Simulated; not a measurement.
# One shape, several levels: triplet SiF2

Wanted: a comparison of 6 runs (U-wB97M-V/STO-3G, UCAM-B3LYP/STO-3G, RPA@PBE/STO-3G, UCCSDT(Q)/STO-3G, UCCSDT/STO-3G, UCCSDTQ/STO-3G) of triplet SiF2. 

The results are computed with an electronic-structure code.

41 further runs of the same task are left out: 3 that didn't finish, 38 set aside as unsound or not needed.

**What is known from experiment.**

The species is the free difluorosilylene molecule, with a singlet ground state, X ¹A₁. All values are taken from reference works.

Geometry offers the most direct comparison. Microwave spectroscopy gives an equilibrium Si–F distance of 1.590 Å and an equilibrium F–Si–F angle of 100.8° [5], which correspond to the minimum of a calculated potential surface. The effective r₀ angle is 101.0° [4]. The rotational constants A₀ = 1.021, B₀ = 0.294 and C₀ = 0.228 cm⁻¹ [4] belong to the ground vibrational level, so constants computed from a static geometry differ from them by vibrational averaging.

For the gas, the symmetric stretch is given as 853 cm⁻¹ and the bend as 344 cm⁻¹ [3]. A second compilation puts the bend at 345 cm⁻¹, listed with matrix data but possibly from gas-phase work, and the symmetric and antisymmetric stretches of the matrix-isolated molecule at 851.5 and 864.6 cm⁻¹ [2]. These are observed fundamentals. Harmonic frequencies should lie above them, by roughly 10 cm⁻¹ for the stretches and less for the bend. The matrix values also contain a shift due to the host, which a calculation on the free molecule leaves out.

The electric dipole moment of the singlet is 1.23 ± 0.02 D [1].

Two excited states have r₀ structures from electronic spectroscopy. The triplet ³B₁ has a bond length of 1.586 Å and an angle of 113.1°, and the singlet ¹B₁ has 1.601 Å and 115.9° [3]. The origin T₀₀ of the triplet lies 26319.478 cm⁻¹ above the ground state [3]. It connects the lowest vibrational levels of the two states, so its counterpart is the adiabatic energy difference corrected for the change in zero-point energy, not the vertical excitation energy. The singlet A ¹B₁ is excited from the ground state at 225 nm in laser-induced fluorescence on fluorine-containing plasmas [6]. That wavelength marks a vibronic transition and is likewise no measure of the vertical energy.

The enthalpy of formation is much less settled. The values for the gas are −638 ± 6 kJ/mol at 298 K [9], −619 ± 17 kJ/mol from tensimetric work [7], −587.85 kJ/mol [8] and −582 kJ/mol from transpiration measurements [7]. The first two agree within their uncertainties. The last two are older values and carry less weight. With 56 kJ/mol between the extremes, the set can expose a gross error in a computed enthalpy but cannot rank good methods.

The first ionisation energy of 11.29 ± 0.1 eV, from retarding-potential-difference electron impact [10], is an old threshold. Later values are lower, near 10.8 eV, and it is a poor target for calculation.

Sources

[1] a printed reference work, on gas-phase electric dipole moments of inorganic molecules
[2] a printed reference work, on vibrational frequencies of triatomic metal halides
[3] a printed reference work, on spectroscopy of triatomic heavy carbene analogs
[4] a printed reference work, on rotational constants and geometry of small molecules
[5] a printed reference work, on gas-phase molecular structures of inorganic molecules
[6] a printed reference work, on laser-induced fluorescence detection of plasma species
[7] a printed reference work, on structures and heats of formation of silylenes
[8] a printed reference work, on thermochemical and exergy tables of inorganic chemicals
[9] a printed reference work, on enthalpies of formation of free radicals
[10] a printed reference work, on ionization and appearance potentials of silicon compounds

The runs below aren't set against these values.

## 1. The system as given

SiF2: 3 atoms, total charge 0, spin state triplet. As SMILES of the parent species, `F[Si]F`. The coordinates come from a PBE0-D4/def2-TZVP relaxation. That shape belongs to the parent species and isn't relaxed for this state.

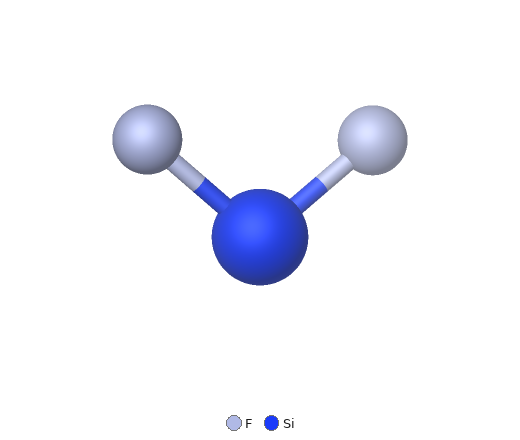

Viewed from a chosen angle; fluorine light blue, silicon blue.

## 2. A single-point energy at U-wB97M-V/STO-3G (run 1)

File molecule.yaml:

```yaml
crystal:
  periodic: [false, false, false]
  atoms:
    - {symbol: F, position_ang: [0.166300, 1.246800, 0.229400]}
    - {symbol: Si, position_ang: [-0.594900, -0.046400, -0.330100]}
    - {symbol: F, position_ang: [0.428600, -1.200400, 0.100700]}
basis:
  gaussian:
    orbitals: STO-3G
magnetization:
  spin_polarized: true
  initial_magnetization: 2
hamiltonian:
  xc: {name: wB97M-V}
accuracy: high
```

On the command line:

```sh
$ dft run molecule.yaml --threads 1 --pin off --max-ram 2610MiB --events-out events.jsonl --progress --plain --runs-dir runs
```

Log:

```text
Warning: RAYON_NUM_THREADS=1 ignored (pool sized by the plan → 1); use --threads N
Functional definition: wB97M-V
  name "wB97M-V"
  parameter omega = 0.3/bohr
  parameter cx = 0.15
  parameter cx01 = 1.007
  parameter cx10 = 0.259
  parameter css00 = 0.443
  parameter css04 = -1.437
  parameter css10 = -4.535
  parameter css20 = -3.390
  parameter css43 = 4.278
  parameter cos00 = 1.000
  parameter cos10 = 1.358
  parameter cos20 = 2.924
  parameter cos21 = -8.812
  parameter cos60 = -1.390
  parameter cos61 = 9.142
  parameter b = 6.0
  parameter c = 0.01
  gx(w, u) = 1 - cx + cx01*u + cx10*w
  gss(w, u) = css00 + css04*u^4 + css10*w + css20*w^2 + css43*w^4*u^3
  gos(w, u) = cos00 + cos10*w + (cos20 + cos21*u)*w^2 + (cos60 + cos61*u)*w^6
  exchange = spin_sum(e_x_unif_sr(omega)*gx(b97_w, b97_u_x)) + cx*exact_x_sr(omega) + exact_x_lr(omega)
  correlation = spin_sum(e_c_pw_mod_same_spin*gss(b97_w, b97_u_same))
      + integral(e_c_pw_mod_opposite_spin*gos(b97_w_opposite, b97_u_opposite)) + vv10(b, c)
337 factors; integrals over basis functions are off by at most 2.4e-8 eV
128 factors; integrals over basis functions are off by at most 6.8e-10 eV
mean field evaluation 1: about -13137.0638 eV, gradient 1.2e1 eV
mean field evaluation 2: about -13137.9755 eV, gradient 8.0e0 eV
mean field evaluation 4: about -13138.4374 eV, gradient 2.1e-1 eV
mean field evaluation 8: about -13138.4400 eV, gradient 2.4e-3 eV
mean field evaluation 16: about -13138.4400 eV, gradient 1.0e-6 eV
mean field -13138.43998900 eV, -482.8287640412 hartree, gradient 5.0e-8 eV, S^2 2.002867; 0 other end points of the search recorded, 0 dependent functions left out
reference -13138.43999062 eV, -482.8287641008 hartree; 17, 15 occupied and 2, 4 virtual orbitals, 337 factors
Total energy: -13138.43999062 eV, -482.8287641008 hartree
```

Wall time 18 s (1 thread of Arm Neoverse V1, shared host); peak memory 0.43 GiB.

## 3. A single-point energy at UCAM-B3LYP/STO-3G (run 2)

File in.yaml:

```yaml
basis:
  gaussian:
    orbitals: STO-3G
crystal:
  periodic: [false, false, false]
  atoms:
    - {symbol: F, position_ang: [0.166300, 1.246800, 0.229400]}
    - {symbol: Si, position_ang: [-0.594900, -0.046400, -0.330100]}
    - {symbol: F, position_ang: [0.428600, -1.200400, 0.100700]}
accuracy: high
magnetization:
  spin_polarized: true
  initial_magnetization: 2
hamiltonian:
  xc: {name: CAM-B3LYP}
```

On the command line:

```sh
$ dft run in.yaml --threads 1 --pin off --max-ram 2610MiB --events-out events.jsonl --progress --plain --runs-dir runs
```

Log:

```text
Warning: RAYON_NUM_THREADS=1 ignored (pool sized by the plan → 1); use --threads N
Functional definition: CAM-B3LYP
  name "CAM-B3LYP"
  parameter alpha = 0.19
  parameter beta = 0.46
  parameter omega = 0.33/bohr
  parameter ac = 0.81
  exchange = (1 - alpha - beta)*b88_x + beta*b88_x_sr(omega) + alpha*exact_x + beta*exact_x_lr(omega)
  correlation = (1 - ac)*vwn5_c + ac*lyp_c
337 factors; integrals over basis functions are off by at most 2.4e-8 eV
137 factors; integrals over basis functions are off by at most 6.5e-10 eV
mean field evaluation 1: about -13133.9166 eV, gradient 1.1e1 eV
mean field evaluation 2: about -13134.2732 eV, gradient 1.0e1 eV
mean field evaluation 4: about -13135.0042 eV, gradient 1.7e-1 eV
mean field evaluation 8: about -13135.0117 eV, gradient 1.0e-3 eV
mean field evaluation 16: about -13135.0117 eV, gradient 9.6e-8 eV
mean field -13135.01171792 eV, -482.7027774030 hartree, gradient 9.3e-8 eV, S^2 2.003297; 0 other end points of the search recorded, 0 dependent functions left out
reference -13135.01172771 eV, -482.7027777625 hartree; 17, 15 occupied and 2, 4 virtual orbitals, 337 factors
Total energy: -13135.01172771 eV, -482.7027777625 hartree
```

Run time: 1.8 s. Hardware: 1 thread of Arm Neoverse V1, shared host; peak memory 0.12 GiB.

Run 3 isn't shown in full; the table further down has it.

## 4. A single-point energy at UCCSDT(Q)/STO-3G (run 4)

File in.yaml:

```yaml
crystal:
  periodic: [false, false, false]
  atoms:
    - {symbol: F, position_ang: [0.166300, 1.246800, 0.229400]}
    - {symbol: Si, position_ang: [-0.594900, -0.046400, -0.330100]}
    - {symbol: F, position_ang: [0.428600, -1.200400, 0.100700]}
basis:
  gaussian: {orbitals: STO-3G}
magnetization: {spin_polarized: true, initial_magnetization: 2}
correlation: {method: ccsdt_q, frozen_orbitals: {F: 1, Si: 5}}
accuracy: high
scf: {omitted_lower_state_checks: [cluster_reference, increment]}
```

On the command line:

```sh
$ dft run in.yaml --threads 1 --pin off --max-ram 2610MiB --events-out events.jsonl --progress --plain --runs-dir runs
```

Log:

```text
Warning: RAYON_NUM_THREADS=1 ignored (pool sized by the plan → 1); use --threads N
[... 11 lines left out ...]
7 core orbitals not correlated: weight in the atoms' cores, before any rotation towards them, 1.000 or more for the frozen orbitals, at most 0.000 for the correlated occupied ones
[... 29 lines left out ...]
Total energy: -13106.38493421 eV, -481.6507625053 hartree
Checks for a lower state left out: cluster_reference, increment
```

It took 3.3 s on 1 thread of Arm Neoverse V1, shared host; peak memory 0.15 GiB.

Run 5 isn't shown in full; the table further down has it.

## 5. The energy at UCCSDTQ/STO-3G (run 6)

in.yaml, as its differences from that of step 4:

```diff
@@ -9,3 +9,3 @@
 magnetization: {spin_polarized: true, initial_magnetization: 2}
-correlation: {method: ccsdt_q, frozen_orbitals: {F: 1, Si: 5}}
+correlation: {method: ccsdtq, frozen_orbitals: {F: 1, Si: 5}}
 accuracy: high
```

On the command line:

```sh
$ dft run in.yaml --threads 1 --pin off --max-ram 2610MiB --events-out events.jsonl --progress --plain --runs-dir runs
```

Log:

```text
Warning: RAYON_NUM_THREADS=1 ignored (pool sized by the plan → 1); use --threads N
[... 11 lines left out ...]
7 core orbitals not correlated: weight in the atoms' cores, before any rotation towards them, 1.000 or more for the frozen orbitals, at most 0.000 for the correlated occupied ones
[... 30 lines left out ...]
Total energy: -13106.38133915 eV, -481.6506303894 hartree
Checks for a lower state left out: cluster_reference, increment
```

Run time: 73 s. Hardware: 1 thread of Arm Neoverse V1, shared host; peak memory 0.48 GiB.

## 6. The series

```tsv
run	level	frozen core orbitals	energy (Eh)	⟨S²⟩	wall time
1	U-wB97M-V/STO-3G	–	-482.828764	2.003	18 s
2	UCAM-B3LYP/STO-3G	–	-482.702778	2.003	1.8 s
3	RPA@PBE/STO-3G	7	-481.701095	2.001	1.7 s
4	UCCSDT(Q)/STO-3G	7	-481.650763	2.007	3.3 s
5	UCCSDT/STO-3G	7	-481.650526	2.007	1.1 s
6	UCCSDTQ/STO-3G	7	-481.650630	2.007	73 s
```

## 7. Summary of results

```
                                          quantity          value
                               run 6: total energy  -481.65063 Eh
run 6: correlation energy (7 core orbitals frozen)      -69.7 mEh
          run 6: ⟨S²⟩ of the reference determinant          2.007
                              run 6: T1 diagnostic          0.019
```

What this shows: Totals of different functionals can't be ranked against each other. In runs 1, 2, 3, 4, 5, 6 the basis is minimal, so the values are rough. All runs together took 99 s, the longest 73 s.
